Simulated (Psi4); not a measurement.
**GeH4 (germane): CCSD(T)/def2-TZVP**

Aim: the vertical ionisation energy of GeH4 (germane) at CCSD(T)/def2-TZVP, from 2 runs. 

The calculation is run with Psi4 1.11.

4 further runs of the same task are left out: 4 that didn't finish.

**What is known from experiment.**

All the values below are taken from reference works and serve as general checks on a calculation rather than fine tests.

The Ge-H bond length of the tetrahedral molecule is given as 1.5251 Å, from infrared and Raman spectroscopy [2], and as 1.527 Å [1]. The two differ by about 0.002 Å, so either can serve as the reference for a computed geometry.

The fundamentals from vibrational spectroscopy are ν1 (a1) at 2106 cm⁻¹, ν2 (e) at 930.9 cm⁻¹, ν3 (t2) at 2113.6 cm⁻¹ and ν4 (t2) at 819.3 cm⁻¹ [3]. The antisymmetric stretch is also listed at 2114 cm⁻¹ [1]. In these older values the two stretches lie about 8 cm⁻¹ apart; later high-resolution work puts them closer still, within roughly 1 cm⁻¹, so their order is a poor test of a harmonic calculation. Against a static calculation, zero-point motion lengthens the bond by roughly 0.01 Å, and anharmonicity lowers the stretching fundamentals by roughly 80 cm⁻¹ from their harmonic values.

Soft X-ray absorption shows Ge 3p excitation lines at 124.7 and 129.7 eV [4]. These compare with energies of core-excited states, not with ground-state orbital energies.

The ⁷³Ge NMR shift is −283.7 ppm relative to Me4Ge [5], probably measured in the liquid or in solution rather than in the gas, so it is only a rough guide for the free molecule; a computed counterpart needs the shielding of both molecules at the same level of theory.

Two energies call for caution. The proton affinity, for formation of GeH5⁺, is 166.2 kcal/mol from work of 1980 [6]; it is tied to the scale of its time, and the later scale is higher. The first ionisation potential is listed as 11.33 eV [6], an old onset value well above the adiabatic threshold of about 10.5 eV from later photoionisation work, and it is not a sound reference for an adiabatic calculation.

Sources

[1] a printed reference work, on XH stretching frequencies of simple hydrides
[2] a printed reference work, on gas-phase molecular structures, bond lengths and angles
[3] a printed reference work, on vibrational frequencies of small polyatomic molecules
[4] a printed reference work, on synchrotron absorption and photoionization spectroscopy of molecules
[5] a printed reference work, on NMR chemical shifts of germanium, tin and lead
[6] a printed reference work, on gas-phase ion energetics and ionization potentials

The runs below aren't set against these values.

**1. Starting point**

GeH4 has 5 atoms, charge 0, and is taken as a singlet. As SMILES, `[GeH4]`. The shape is that of a PBE0-D4/def2-TZVP optimisation.

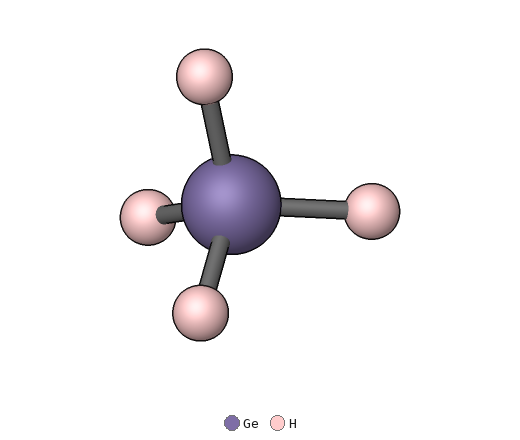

Viewed from a chosen angle; germanium purple, hydrogen pink.

**2. A single-point energy at CCSD(T)/def2-TZVP**

The input, job.json:

```json
{
 "schema_name": "qcschema_input",
 "schema_version": 1,
 "molecule": {
  "schema_name": "qcschema_molecule",
  "schema_version": 2,
  "symbols": ["Ge", "H", "H", "H", "H"],
  "geometry": [0.00018897, 0.00018897, 0.0, 2.16959456, -1.42919987, 1.2861476, -2.34099272, -0.05669178, 1.70869036, -0.62209784, -1.26441575, -2.53336684, 0.79330703, 2.7503074, -0.46128215],
  "molecular_charge": 0,
  "molecular_multiplicity": 1,
  "fix_symmetry": "c1"
 },
 "driver": "energy",
 "model": {
  "method": "ccsd(t)",
  "basis": "def2-TZVP"
 },
 "keywords": {
  "puream": true,
  "e_convergence": 1e-09,
  "d_convergence": 1e-08,
  "scf_type": "pk",
  "num_frozen_docc": 9
 }
}
```

Started as:

```console
psi4 --qcschema job.json -n 1 --memory 1600MB
```

stdout:

```text
[...]
  Running in c1 symmetry.
[...]
  Nuclear repulsion =   45.420424253290960
[...]
  Multiplicity = 1
[...]
  Nalpha       = 18
  Nbeta        = 18
[...]
    Number of basis functions: 72
[...]
   @RHF iter   1: -2076.29544602039232   -2.61463e+00   3.86456e-02 DIIS/ADIIS
[...]
   @RHF iter   9: -2077.67820116309804   -3.00133e-11   7.00148e-09 DIIS
[...]
    Orbital Energies [Eh]
    ---------------------
    Doubly Occupied:
       1A   -405.226008     2A    -52.135156     3A    -46.222628
       4A    -46.222628     5A    -46.222627     6A     -7.179440
       7A     -5.155070     8A     -5.155070     9A     -5.155069
      10A     -1.629346    11A     -1.629344    12A     -1.629342
      13A     -1.625656    14A     -1.625655    15A     -0.738083
      16A     -0.473240    17A     -0.473212    18A     -0.473199
[...]
  @RHF Final Energy: -2077.67820116309804
   => Energetics <=
    Nuclear Repulsion Energy =             45.4204242532909603
    One-Electron Energy =               -2988.2557003705005627
    Two-Electron Energy =                 865.1570749541114083
    Total Energy =                      -2077.6782011630980378
[...]
 Multipole Moments:
 ------------------------------------------------------------------------------------
     Multipole            Electronic (a.u.)      Nuclear  (a.u.)        Total (a.u.)
 ------------------------------------------------------------------------------------
 L = 1.  Multiply by 2.5417464519 to convert [e a0] to [Debye]
 Dipole X            :          0.0007288           -0.0005051            0.0002238
 Dipole Y            :          0.0005598           -0.0004041            0.0001558
 Dipole Z            :         -0.0001292            0.0001010           -0.0000282
 Magnitude           :                                                    0.0002741
[...]
      * MP2 total energy                      = -2077.943774565441799
[...]
      * CCSD total energy                     = -2077.965428761713156
[...]
      * CCSD(T) total energy                  = -2077.973500861187858
[...]
```

The result, in JSON:

```text
{
 "driver": "energy",
 "model": {
  "method": "ccsd(t)",
  "basis": "def2-TZVP"
 },
 "success": true,
 "return_result": -2077.973500861188,
 "properties": {
  "calcinfo_nbasis": 72,
  "calcinfo_nmo": 72,
  "calcinfo_nalpha": 18,
  "calcinfo_nbeta": 18,
  "calcinfo_natom": 5,
  "nuclear_repulsion_energy": 45.42042425329096,
  "return_energy": -2077.973500861188,
  "scf_one_electron_energy": -2988.2557003705006,
  "scf_two_electron_energy": 865.1570749541114,
  "scf_dipole_moment": [0.0002237544584822171, 0.00015577879222557212, -2.8214783858088177e-05],
  "scf_total_energy": -2077.678201163098,
  "scf_iterations": 9,
  "mp2_same_spin_correlation_energy": -0.06639916385498526,
  "mp2_opposite_spin_correlation_energy": -0.19917423848420315,
  "mp2_singles_energy": -2.794857985973304e-28,
  "mp2_doubles_energy": -0.2655734023391884,
  "mp2_correlation_energy": -0.2655734023391884,
  "mp2_total_energy": -2077.943774565442,
  "ccsd_same_spin_correlation_energy": -0.06372749031772582,
  "ccsd_opposite_spin_correlation_energy": -0.22350010829290853,
  "ccsd_singles_energy": 0.0,
  "ccsd_doubles_energy": -0.28722759861063435,
  "ccsd_correlation_energy": -0.28722759861063435,
  "ccsd_total_energy": -2077.965428761713,
  "ccsd_iterations": 15,
  "ccsd_prt_pr_correlation_energy": -0.29529969808536977,
  "ccsd_prt_pr_total_energy": -2077.973500861188
 }
}
```

It took 20 s on 1 thread of AMD EPYC 7R43 (Zen 3), shared host; peak memory 0.37 GiB.

**3. The doublet cation**

The input, geh4.dat:

```
memory 1.6 GB

molecule m {
  1 2
  Ge
  H 1 r2
  H 1 r3 2 a3
  H 1 r4 2 a4 3 d4
  H 1 r5 2 a5 3 d5

  r2 = 1.534034
  r3 = 1.534065
  a3 = 109.4623
  r4 = 1.534104
  a4 = 109.46631
  d4 = -119.97844
  r5 = 1.534155
  a5 = 109.48738
  d5 = 120.00406
  units angstrom
  symmetry c1
}

set basis def2-TZVP
set reference uhf
set puream true
set e_convergence 1e-09
set d_convergence 1e-08
set scf_type pk
set num_frozen_docc 9
set maxiter 200

energy('ccsd(t)')
```

Started as:

```console
psi4 geh4.dat geh4.out -n 1
```

geh4.out:

```text
[...]
  Running in c1 symmetry.
[...]
  Nuclear repulsion =   45.420429690593423
[...]
  Multiplicity = 2
[...]
  Nalpha       = 18
  Nbeta        = 17
[...]
    Number of basis functions: 72
[...]
   @UHF iter   1: -2076.07141585859790   -2.39060e+00   3.71305e-02 DIIS/ADIIS
[...]
   @UHF iter  21: -2077.25027547074524   -1.77351e-11   6.75480e-09 DIIS
[...]
   @S^2 Observed:                7.615149332E-01
[...]
    Orbital Energies [Eh]
    ---------------------
    Alpha Occupied:
       1A   -405.528293     2A    -52.437466     3A    -46.527570
       4A    -46.523656     5A    -46.523656     6A     -7.481897
       7A     -5.465840     8A     -5.452731     9A     -5.452730
      10A     -1.942082    11A     -1.931987    12A     -1.931985
      13A     -1.921887    14A     -1.921886    15A     -1.086443
      16A     -0.867905    17A     -0.734404    18A     -0.734387
    Alpha Virtual:
      19A     -0.106023    20A     -0.076423    21A     -0.076401
      22A     -0.062349    23A      0.050121    24A      0.050124
      25A      0.050757    26A      0.105256    27A      0.105268
[...]
  @UHF Final Energy: -2077.25027547074524
   => Energetics <=
    Nuclear Repulsion Energy =             45.4204296905934228
    One-Electron Energy =               -2977.4623422929444132
    Two-Electron Energy =                 854.7916371316056257
    Total Energy =                      -2077.2502754707456916
  UHF NO Occupations:
  HONO-2 :   16  A 1.9992250
  HONO-1 :   17  A 1.9958020
[...]
 Multipole Moments:
 ------------------------------------------------------------------------------------
     Multipole            Electronic (a.u.)      Nuclear  (a.u.)        Total (a.u.)
 ------------------------------------------------------------------------------------
 L = 1.  Multiply by 2.5417464519 to convert [e a0] to [Debye]
 Dipole X            :          0.0005308           -0.0004491            0.0000817
 Dipole Y            :          0.7673294            0.0004563            0.7677857
 Dipole Z            :         -0.2712159           -0.0001341           -0.2713500
 Magnitude           :                                                    0.8143253
[...]
      * MP2 total energy                      = -2077.490229744745648
[...]
      * CCSD total energy                     = -2077.510304016546343
[...]
      * CCSD(T) total energy                     = -2077.518289654644832
[...]
```

Wall time 51 s (1 thread of AMD EPYC 7R43 (Zen 3), shared host); peak memory 0.38 GiB.

**4. Outcome**

Level: CCSD(T)/def2-TZVP, 9 core orbitals frozen.

```
                                                                  quantity           value
                                                singlet GeH4: total energy  -2077.97350 Eh
                         singlet GeH4: HOMO energy (Hartree–Fock orbitals)       -12.88 eV
                         singlet GeH4: LUMO energy (Hartree–Fock orbitals)         4.09 eV
                       singlet GeH4: HOMO–LUMO gap (Hartree–Fock orbitals)        16.97 eV
                 singlet GeH4: correlation energy (9 core orbitals frozen)      -295.3 mEh
                                              singlet GeH4: (T) correction       -8.07 mEh
                                               singlet GeH4: T1 diagnostic           0.012
                                              doublet cation: total energy  -2077.51829 Eh
doublet cation: HOMO energy (Hartree–Fock orbitals) (highest over α and β)       -19.39 eV
 doublet cation: LUMO energy (Hartree–Fock orbitals) (lowest over α and β)       -10.55 eV
               doublet cation: correlation energy (9 core orbitals frozen)      -268.0 mEh
                                            doublet cation: (T) correction       -7.99 mEh
                         doublet cation: ⟨S²⟩ of the reference determinant           0.762
                                             doublet cation: T1 diagnostic           0.024
                        vertical ionisation energy (to the doublet cation)       12.387 eV
```

**Reading.** Removing an electron at fixed nuclei costs 12.39 eV (286 kcal/mol). The triples (singlet GeH4) make up 2.7 % of the correlation energy. The triples (doublet cation) make up 3.0 % of the correlation energy.
